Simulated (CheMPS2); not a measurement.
**BCl3 (boron trichloride) at DMRG/ANO-RCC-MB**

Aim: the energy change on altering one bond length of BCl3 (boron trichloride) at DMRG/ANO-RCC-MB, from 2 runs. 

Program for the calculation: CheMPS2 1.8.12.

2 further runs of the same task are left out: 1 that didn't finish, 1 set aside as unsound or not needed. Runs told in other sessions of the task aren't counted.

**What is known from experiment.**

Boron trichloride is a planar, trigonal molecule (D₃h) in which three equal B–Cl σ bonds are supplemented by π donation from chlorine into the otherwise empty boron p orbital.

The bond length from gas electron diffraction is 1.742 Å [6]. An older compiled value, 1.72 ± 0.01 Å [5], is short against the modern distance of about 1.74 Å, and the diffraction value is to be preferred. Being averaged over vibration, the latter exceeds the equilibrium distance by some thousandths of an ångström, which matters at the precision quoted.

The π system and the chlorine lone pairs appear in compiled ultraviolet photoelectron data for the gas. The first ionisation, from the in-plane lone-pair orbital 1a₂′, has an adiabatic energy of 11.64 ± 0.02 eV and a vertical energy of 11.73 ± 0.01 eV [4]. For the band assigned to 1e″, the out-of-plane lone pairs, the corresponding energies are 12.19 ± 0.04 and 12.39 ± 0.02 eV [4]; this assignment is disputed, and another study gives the band to the in-plane orbital 3e′. The π-bonding orbital 1a₂″ follows at 14.22 ± 0.02 eV adiabatic and 14.42 ± 0.01 eV vertical [4]. The vertical energies are the ones to set beside a calculation that keeps the cation at the neutral geometry; the adiabatic ones call for a relaxed cation.

The strength of the bonds is reflected in the enthalpy of formation of the gas from the elements, compiled as −96.5 kcal/mol at 298 K [1, 2]. The value of −403.76 kJ/mol in another reference work [3] is the same figure in other units, so the three entries are best counted as one.

Sources

[1] a printed reference work, on thermochemical data for barium, beryllium, bismuth, boron compounds
[2] a printed reference work, on standard thermodynamic properties of inorganic and organic compounds
[3] a printed reference work, on standard thermodynamic data of inorganic and organic substances
[4] a printed reference work, on ultraviolet photoelectron ionization energies of small molecules
[5] a printed reference work, on bond lengths and angles of inorganic molecules
[6] a printed reference work, on gas-phase structures of small inorganic molecules

This is context; the session makes no direct comparison.

**1. The molecule**

The species is BCl3 (4 atoms), meant as a singlet with charge 0. SMILES: `ClB(Cl)Cl`. The shape is that of a PBE0-D4/def2-TZVP optimisation.

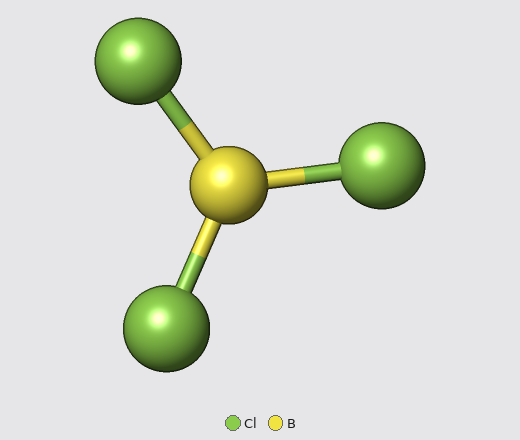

The structure, seen from a chosen angle (chlorine green, boron yellow).

**2. The energy at DMRG/ANO-RCC-MB**

Contents of integrals.py:

```python
from pyscf import ao2mo, cc, dft, gto, mcscf, mp, scf
from pyscf.tools import fcidump

geom = """
Cl
B 1 1.737073
Cl 2 1.737081 1 119.99953
Cl 2 1.737051 1 119.99901 3 179.99938
"""
mol = gto.M(
    atom=geom,
    basis="ano-rcc-mb",
    spin=0,
    verbose=3,
)
print("nao                            = %d" % (mol.nao))
mf = scf.RHF(mol)
mf.conv_tol = 1e-10
mf.max_cycle = 200
mf.kernel()
if not mf.converged:
    mf = mf.newton().run(mf.mo_coeff, mf.mo_occ)
print("SCF energy                     = %.10f" % (mf.e_tot))
# single-reference ladder for comparison
ref = mf
pt = mp.MP2(ref, frozen=16).run()
mycc = cc.CCSD(ref, frozen=16)
mycc.max_cycle = 150
mycc.kernel()
print("E(MP2)                         = %.10f" % (pt.e_tot))
if mycc.converged:
    print(f"CCSD total energy              = {mycc.e_tot:.10f}")
    print("CCSD(T) total energy           = %.10f" % (mycc.e_tot + mycc.ccsd_t()))
    print("T1 diagnostic                  = %.4f" % (mycc.get_t1_diagnostic()))
# a few density functionals on the same geometry and basis
ks = dft.RKS(mol, xc="tpss").set(conv_tol=1e-9, verbose=3).run()
if ks.converged:
    print("E(TPSS)                        = %.8f" % (ks.e_tot))
ks = dft.RKS(mol, xc="m06l").set(conv_tol=1e-9, verbose=3).run()
if ks.converged:
    print(f"E(M06-L)                       = {ks.e_tot:.8f}")
ks = dft.RKS(mol, xc="pbe0").set(conv_tol=1e-9, verbose=3).run()
if ks.converged:
    print(f"E(PBE0)                        = {ks.e_tot:.8f}")
ks = dft.RKS(mol, xc="hse06").set(conv_tol=1e-9, verbose=3).run()
if ks.converged:
    print("E(HSE06)                       = %.8f" % (ks.e_tot))
# natural orbitals of MP2 give a compact matrix product state
occ_no, mo = mcscf.addons.make_natural_orbitals(mp.MP2(mf, frozen=16).run())
mf.mo_coeff = mo
# write the integrals of the correlated orbitals
cas = mcscf.CASCI(mf, 16, 24)
h1, ecore = cas.get_h1eff()
fcidump.from_integrals("FCIDUMP", h1, cas.get_h2eff(), 16, 24, nuc=ecore, ms=0)
```

Contents of dmrg.input:

```
FCIDUMP = FCIDUMP
GROUP = 0
MULTIPLICITY = 1
NELECTRONS = 24
IRREP = 0
EXCITATION = 0
SWEEP_STATES = 150, 225, 300, 300
SWEEP_ENERGY_CONV = 1e-05, 1e-05, 1e-05, 1e-07
SWEEP_MAX_SWEEPS = 4, 2, 4, 6
SWEEP_NOISE_PREFAC = 0.05, 0.05, 0.005, 0.0
SWEEP_DVDSON_RTOL = 1e-04, 1e-04, 1e-04, 1e-05
NOCC = 0
NACT = 16
NVIR = 0
MOLCAS_FIEDLER = TRUE
PRINT_CORR = TRUE
TMP_FOLDER = .
```

Launch:

```bash
$ python integrals.py && chemps2 --file=dmrg.input
```

The log of the run:

```text
$ python integrals.py
nao                            = 32
converged SCF energy = -1401.96381308389
SCF energy                     = -1401.9638130839
E(RMP2) = -1402.02244492412  E_corr = -0.0586318402281558
E(SCS-RMP2) = -1402.02296614941  E_corr = -0.0591530655273729
E(CCSD) = -1402.034442213843  E_corr = -0.07062912995584046
E(MP2)                         = -1402.0224449241
CCSD total energy              = -1402.0344422138
CCSD(T) correction = -0.0030923588750366
CCSD(T) total energy           = -1402.0375345727
T1 diagnostic                  = 0.0117
converged SCF energy = -1404.34167500314
E(TPSS)                        = -1404.34167500
converged SCF energy = -1404.22684211863
E(M06-L)                       = -1404.22684212
converged SCF energy = -1403.79214030836
E(PBE0)                        = -1403.79214031
converged SCF energy = -1403.85120162379
E(HSE06)                       = -1403.85120162
E(RMP2) = -1402.02244492412  E_corr = -0.0586318402281558
E(SCS-RMP2) = -1402.02296614941  E_corr = -0.0591530655273729

$ chemps2 --file=dmrg.input

Running chemps2 version 1.8.12 () with the following options:

   FCIDUMP            = FCIDUMP
   GROUP              = c1
   MULTIPLICITY       = 1
   NELECTRONS         = 24
   IRREP              = A
   EXCITATION         = 0
   SWEEP_STATES       = [ 150 ; 225 ; 300 ; 300 ]
   SWEEP_ENERGY_CONV  = [ 1e-05 ; 1e-05 ; 1e-05 ; 1e-07 ]
   SWEEP_MAX_SWEEPS   = [ 4 ; 2 ; 4 ; 6 ]
   SWEEP_NOISE_PREFAC = [ 0.05 ; 0.05 ; 0.005 ; 0 ]
   SWEEP_DVDSON_RTOL  = [ 0.0001 ; 0.0001 ; 0.0001 ; 1e-05 ]
   NOCC               = [ 0 ]
   NACT               = [ 16 ]
   NVIR               = [ 0 ]
   MOLCAS_2RDM        =
   MOLCAS_3RDM        =
   MOLCAS_F4RDM       =
   MOLCAS_FOCK        =
   MOLCAS_FIEDLER     = TRUE
   MOLCAS_MPS         = FALSE
   MOLCAS_STATE_AVG   = FALSE
   PRINT_CORR         = TRUE
   TMP_FOLDER         = .

CheMPS2::Hamiltonian : Reading FCIDUMP file FCIDUMP
CheMPS2::Hamiltonian : Finished reading FCIDUMP file FCIDUMP
   EdmistonRuedenberg::FiedlerGlobal : Cost function at start = 200.548009933753
   EdmistonRuedenberg::FiedlerGlobal : Cost function at end   = 159.539663701239
   EdmistonRuedenberg::FiedlerGlobal : Reordering = [ 15, 14, 13, 10, 11, 9, 12, 2, 0, 1, 8, 7, 6, 5, 4, 3 ].

   CheMPS2: a spin-adapted implementation of DMRG for ab initio quantum chemistry

   Stats: nIt(DAVIDSON) = 8
Energy at sites (14, 15) is -1384.90985240539
   Stats: nIt(DAVIDSON) = 26
Energy at sites (13, 14) is -1389.08551257053
   Stats: nIt(DAVIDSON) = 245
Energy at sites (12, 13) is -1396.0897220933
   Stats: nIt(DAVIDSON) = 751
Energy at sites (11, 12) is -1397.52628446974
   Stats: nIt(DAVIDSON) = 721
Energy at sites (10, 11) is -1398.40592719003
   Stats: nIt(DAVIDSON) = 92
Energy at sites (9, 10) is -1398.60635931048
   Stats: nIt(DAVIDSON) = 52
Energy at sites (8, 9) is -1399.10738849993
   Stats: nIt(DAVIDSON) = 29
Energy at sites (7, 8) is -1399.45047143446
   Stats: nIt(DAVIDSON) = 26
Energy at sites (6, 7) is -1400.3600756143
   Stats: nIt(DAVIDSON) = 16
Energy at sites (5, 6) is -1401.22120986672
   Stats: nIt(DAVIDSON) = 13
Energy at sites (4, 5) is -1402.00689865564
   Stats: nIt(DAVIDSON) = 1
Energy at sites (3, 4) is -1402.00689851327
   Stats: nIt(DAVIDSON) = 1
Energy at sites (2, 3) is -1402.00689851326
   Stats: nIt(DAVIDSON) = 1
Energy at sites (1, 2) is -1402.00689851326
******************************************************************
***  Information on left sweep 0 of instruction 0:
***     Elapsed wall time        = 147.250116 seconds
***     Minimum energy           = -1402.00689865564
***     Maximum discarded weight = 0
******************************************************************
   Stats: nIt(DAVIDSON) = 1
Energy at sites (0, 1) is -1402.00689851326
   Stats: nIt(DAVIDSON) = 1
Energy at sites (1, 2) is -1402.00689851326
   Stats: nIt(DAVIDSON) = 1
Energy at sites (2, 3) is -1402.00689851326
   Stats: nIt(DAVIDSON) = 1
Energy at sites (3, 4) is -1402.00689851326
   Stats: nIt(DAVIDSON) = 3
Energy at sites (4, 5) is -1402.00689865729
   Stats: nIt(DAVIDSON) = 4
Energy at sites (5, 6) is -1402.00689968858
   Stats: nIt(DAVIDSON) = 3
Energy at sites (6, 7) is -1402.00690004411
   Stats: nIt(DAVIDSON) = 5
Energy at sites (7, 8) is -1402.0074272385
   Stats: nIt(DAVIDSON) = 5
Energy at sites (8, 9) is -1402.0099147708
   Stats: nIt(DAVIDSON) = 6
Energy at sites (9, 10) is -1402.01178491109
   Stats: nIt(DAVIDSON) = 7
Energy at sites (10, 11) is -1402.01558042096
   Stats: nIt(DAVIDSON) = 1
Energy at sites (11, 12) is -1402.015580418
   Stats: nIt(DAVIDSON) = 1
Energy at sites (12, 13) is -1402.015580418
   Stats: nIt(DAVIDSON) = 1
[... 4 lines left out ...]
***     Minimum energy           = -1402.01558042096
***     Maximum discarded weight = 1.03878860869213e-08
[... 6 lines left out ...]
***     Minimum energy           = -1402.03753180787
***     Maximum discarded weight = 1.54454591211564e-06
[... 5 lines left out ...]
***     Minimum energy           = -1402.0379257895
***     Maximum discarded weight = 1.5430598541723e-06
[... 6 lines left out ...]
***     Minimum energy           = -1402.03800206095
***     Maximum discarded weight = 2.56393860801642e-06
[... 5 lines left out ...]
***     Minimum energy           = -1402.03800223531
***     Maximum discarded weight = 2.22850215295124e-06
[... 6 lines left out ...]
***     Minimum energy           = -1402.03800701202
***     Maximum discarded weight = 2.14389465409859e-06
[... 5 lines left out ...]
***     Minimum energy           = -1402.03800701214
***     Maximum discarded weight = 2.14366249519729e-06
[... 7 lines left out ...]
***     Maximum discarded weight during the last sweep     = 2.14366249519729e-06
[... 5 lines left out ...]
***     Minimum energy           = -1402.03802257117
***     Maximum discarded weight = 2.113843652813e-07
[... 5 lines left out ...]
***     Minimum energy           = -1402.03803116815
***     Maximum discarded weight = 2.54014792393979e-07
[... 6 lines left out ...]
***     Minimum energy           = -1402.0380343198
***     Maximum discarded weight = 4.48746676666602e-07
[... 5 lines left out ...]
***     Minimum energy           = -1402.03803482634
***     Maximum discarded weight = 4.48915087195109e-07
[... 7 lines left out ...]
***     Maximum discarded weight during the last sweep     = 4.48915087195109e-07
[... 5 lines left out ...]
***     Minimum energy           = -1402.03803757828
***     Maximum discarded weight = 7.78282776056511e-08
[... 5 lines left out ...]
***     Minimum energy           = -1402.03803978254
***     Maximum discarded weight = 1.21307524816138e-07
[... 7 lines left out ...]
***     Maximum discarded weight during the last sweep     = 1.21307524816138e-07
[... 5 lines left out ...]
***     Minimum energy           = -1402.03804071187
***     Maximum discarded weight = 1.60029150836172e-07
[... 5 lines left out ...]
***     Minimum energy           = -1402.03804079689
***     Maximum discarded weight = 1.74088036346536e-07
[... 6 lines left out ...]
***     Minimum energy           = -1402.03804119007
***     Maximum discarded weight = 1.84123536912259e-07
[... 5 lines left out ...]
***     Minimum energy           = -1402.03804120081
***     Maximum discarded weight = 1.83068469176095e-07
[... 6 lines left out ...]
***     Minimum energy           = -1402.03804129999
***     Maximum discarded weight = 1.8615761598405e-07
[... 5 lines left out ...]
***     Minimum energy           = -1402.03804129967
***     Maximum discarded weight = 1.8583257168499e-07
[... 6 lines left out ...]
***     Minimum energy encountered during the last sweep   = -1402.03804129967
***     Maximum discarded weight during the last sweep     = 1.8583257168499e-07
******************************************************************
********************************************
***  2-RDM and Correlations calculation  ***
********************************************
   N(N-1)                     = 552
   Double trace of DMRG 2-RDM = 552
   Econst + 0.5 * trace(2DM-A * Ham) = -1402.03804059999
   NOON of irrep A = [ 1.99933431937599 , 1.99933431031365 , 1.99912301428831 , 1.99691387606068 , 1.99646554846604 , 1.99646540424337 , 1.9892643220604 , 1.98926412448054 , 1.9823258378655 , 1.98054730636292 , 1.97676644971291 , 1.97676555390003 , 0.0407215474938286 , 0.031889041427783 , 0.0224101253434086 , 0.0224092186046529 ].
   Single-orbital entropies (Hamiltonian index order is used!) = [ 0.00516429025811902 , 0.00516429807346424 , 0.00757759055249781 , 0.02239433849395 , 0.0274580388219686 , 0.0274591803025771 , 0.0618936343417813 , 0.0618942852641368 , 0.111013246740152 , 0.0993667623874087 , 0.116822033462279 , 0.116823178241147 , 0.197734653914197 , 0.154246756832189 , 0.116415515419097 , 0.116411455041618 ].
   Idistance(0) = 0.992258231974643
   Idistance(1) = 4.65007841826959
   Idistance(2) = 31.9603197807126
***************************************************
***  Timing information 2-RDM and Correlations  ***
***************************************************
***     Elapsed wall time        = 5.601872 seconds
***************************************************
--------------------------------------------------------
Spin correlation function = 4 * ( < S_i^z S_j^z > - < S_i^z > * < S_j^z > )
Hamiltonian index order is used!

   Columns 1 to 8

    0.000406   -0.000064   -0.000141   -0.000003   -0.000019   -0.000013    0.000001    0.000001
   -0.000064    0.000406   -0.000141   -0.000003   -0.000013   -0.000019    0.000001    0.000001
   -0.000141   -0.000141    0.000718   -0.000000   -0.000034   -0.000034   -0.000039   -0.000039
[... 12 lines of this table left out ...]
   -0.000023   -0.000015   -0.000065   -0.001113   -0.001978   -0.000771    0.000118    0.000139

   Columns 9 to 16

   -0.000007   -0.000019   -0.000017   -0.000009   -0.000072   -0.000005   -0.000015   -0.000023
   -0.000007   -0.000019   -0.000009   -0.000017   -0.000072   -0.000005   -0.000023   -0.000015
   -0.000017   -0.000023   -0.000041   -0.000041    0.000008   -0.000048   -0.000065   -0.000065
[... 12 lines of this table left out ...]
    0.000785    0.000564   -0.006149   -0.001237   -0.001457   -0.004267   -0.001055    0.016522

--------------------------------------------------------
Spin-flip correlation function = < S_i^+ S_j^- > + < S_i^- S_j^+ >
Hamiltonian index order is used!

   Columns 1 to 8

    0.000406   -0.000064   -0.000141   -0.000003   -0.000019   -0.000013    0.000001    0.000001
   -0.000064    0.000406   -0.000141   -0.000003   -0.000013   -0.000019    0.000001    0.000001
   -0.000141   -0.000141    0.000718   -0.000000   -0.000034   -0.000034   -0.000039   -0.000039
[... 12 lines of this table left out ...]
   -0.000023   -0.000015   -0.000065   -0.001113   -0.001978   -0.000771    0.000118    0.000139

   Columns 9 to 16

   -0.000007   -0.000019   -0.000017   -0.000009   -0.000072   -0.000005   -0.000015   -0.000023
   -0.000007   -0.000019   -0.000009   -0.000017   -0.000072   -0.000005   -0.000023   -0.000015
   -0.000017   -0.000023   -0.000041   -0.000041    0.000008   -0.000048   -0.000065   -0.000065
[... 12 lines of this table left out ...]
    0.000785    0.000564   -0.006149   -0.001237   -0.001457   -0.004267   -0.001055    0.016522

--------------------------------------------------------
Density correlation function = < n_i n_j > - < n_i > * < n_j >
Hamiltonian index order is used!

   Columns 1 to 8

    0.000932    0.000064    0.000142    0.000009    0.000023    0.000024    0.000018    0.000061
    0.000064    0.000932    0.000142    0.000009    0.000024    0.000023    0.000061    0.000018
    0.000142    0.000142    0.001179    0.000003    0.000034    0.000034    0.000045    0.000045
[... 12 lines of this table left out ...]
   -0.000432   -0.000244   -0.000467   -0.001886   -0.002542   -0.002133   -0.002172   -0.002225

   Columns 9 to 16

    0.000017    0.000029    0.000024    0.000015   -0.000155   -0.000525   -0.000244   -0.000432
    0.000017    0.000029    0.000015    0.000024   -0.000155   -0.000525   -0.000432   -0.000244
    0.000021    0.000018    0.000080    0.000080   -0.000193   -0.000697   -0.000467   -0.000467
[... 12 lines of this table left out ...]
   -0.003429   -0.005719   -0.017945   -0.005656    0.007309    0.005860    0.003389    0.028292

--------------------------------------------------------
Singlet diradical correlation function = < d_i,up d_j,down > + < d_i,down d_j,up > - < d_i,up > * < d_j,down > - < d_i,down > * < d_j,up >
Hamiltonian index order is used!

   Columns 1 to 8

   -0.000000    0.000064    0.000142    0.000006    0.000021    0.000019    0.000009    0.000030
    0.000064   -0.000000    0.000142    0.000006    0.000019    0.000021    0.000030    0.000009
    0.000142    0.000142   -0.000000    0.000002    0.000034    0.000034    0.000042    0.000042
[... 12 lines of this table left out ...]
    0.000105    0.000070    0.000183    0.001265    0.002053    0.001234    0.000952    0.000900

   Columns 9 to 16

    0.000013    0.000025    0.000022    0.000013    0.000083    0.000138    0.000072    0.000105
    0.000013    0.000025    0.000012    0.000022    0.000083    0.000138    0.000128    0.000070
    0.000021    0.000022    0.000062    0.000062    0.000053    0.000253    0.000183    0.000183
[... 12 lines of this table left out ...]
    0.001214    0.001742    0.007738    0.002480    0.004094    0.004941    0.002140   -0.000136

--------------------------------------------------------
Two-orbital mutual information = 0.5 * ( s1(i) + s1(j) - s2(i,j) ) * ( 1 - delta(i,j) )
Hamiltonian index order is used!

   Columns 1 to 8

    0           0.000226    0.000555    0.000065    0.000100    0.000094    0.000032    0.000108
    0.000226    0           0.000568    0.000064    0.000094    0.000101    0.000108    0.000032
    0.000555    0.000568    0           0.000074    0.000126    0.000126    0.000089    0.000089
[... 12 lines of this table left out ...]
    0.000589    0.000269    0.000633    0.003243    0.005699    0.003238    0.002290    0.002312

   Columns 9 to 16

    0.000062    0.000185    0.000252    0.000069    0.000183    0.000773    0.000278    0.000589
    0.000062    0.000187    0.000069    0.000254    0.000183    0.000773    0.000651    0.000269
    0.000078    0.000226    0.000260    0.000219    0.000168    0.001331    0.000632    0.000633
[... 12 lines of this table left out ...]
    0.003530    0.007200    0.030422    0.005612    0.008131    0.009640    0.003720    0

--------------------------------------------------------
```

Run time: 5.1 min. Hardware: 1 thread of Arm Neoverse V1, shared host; peak memory 0.25 GiB.

(Part 1 of 2 ends here.)
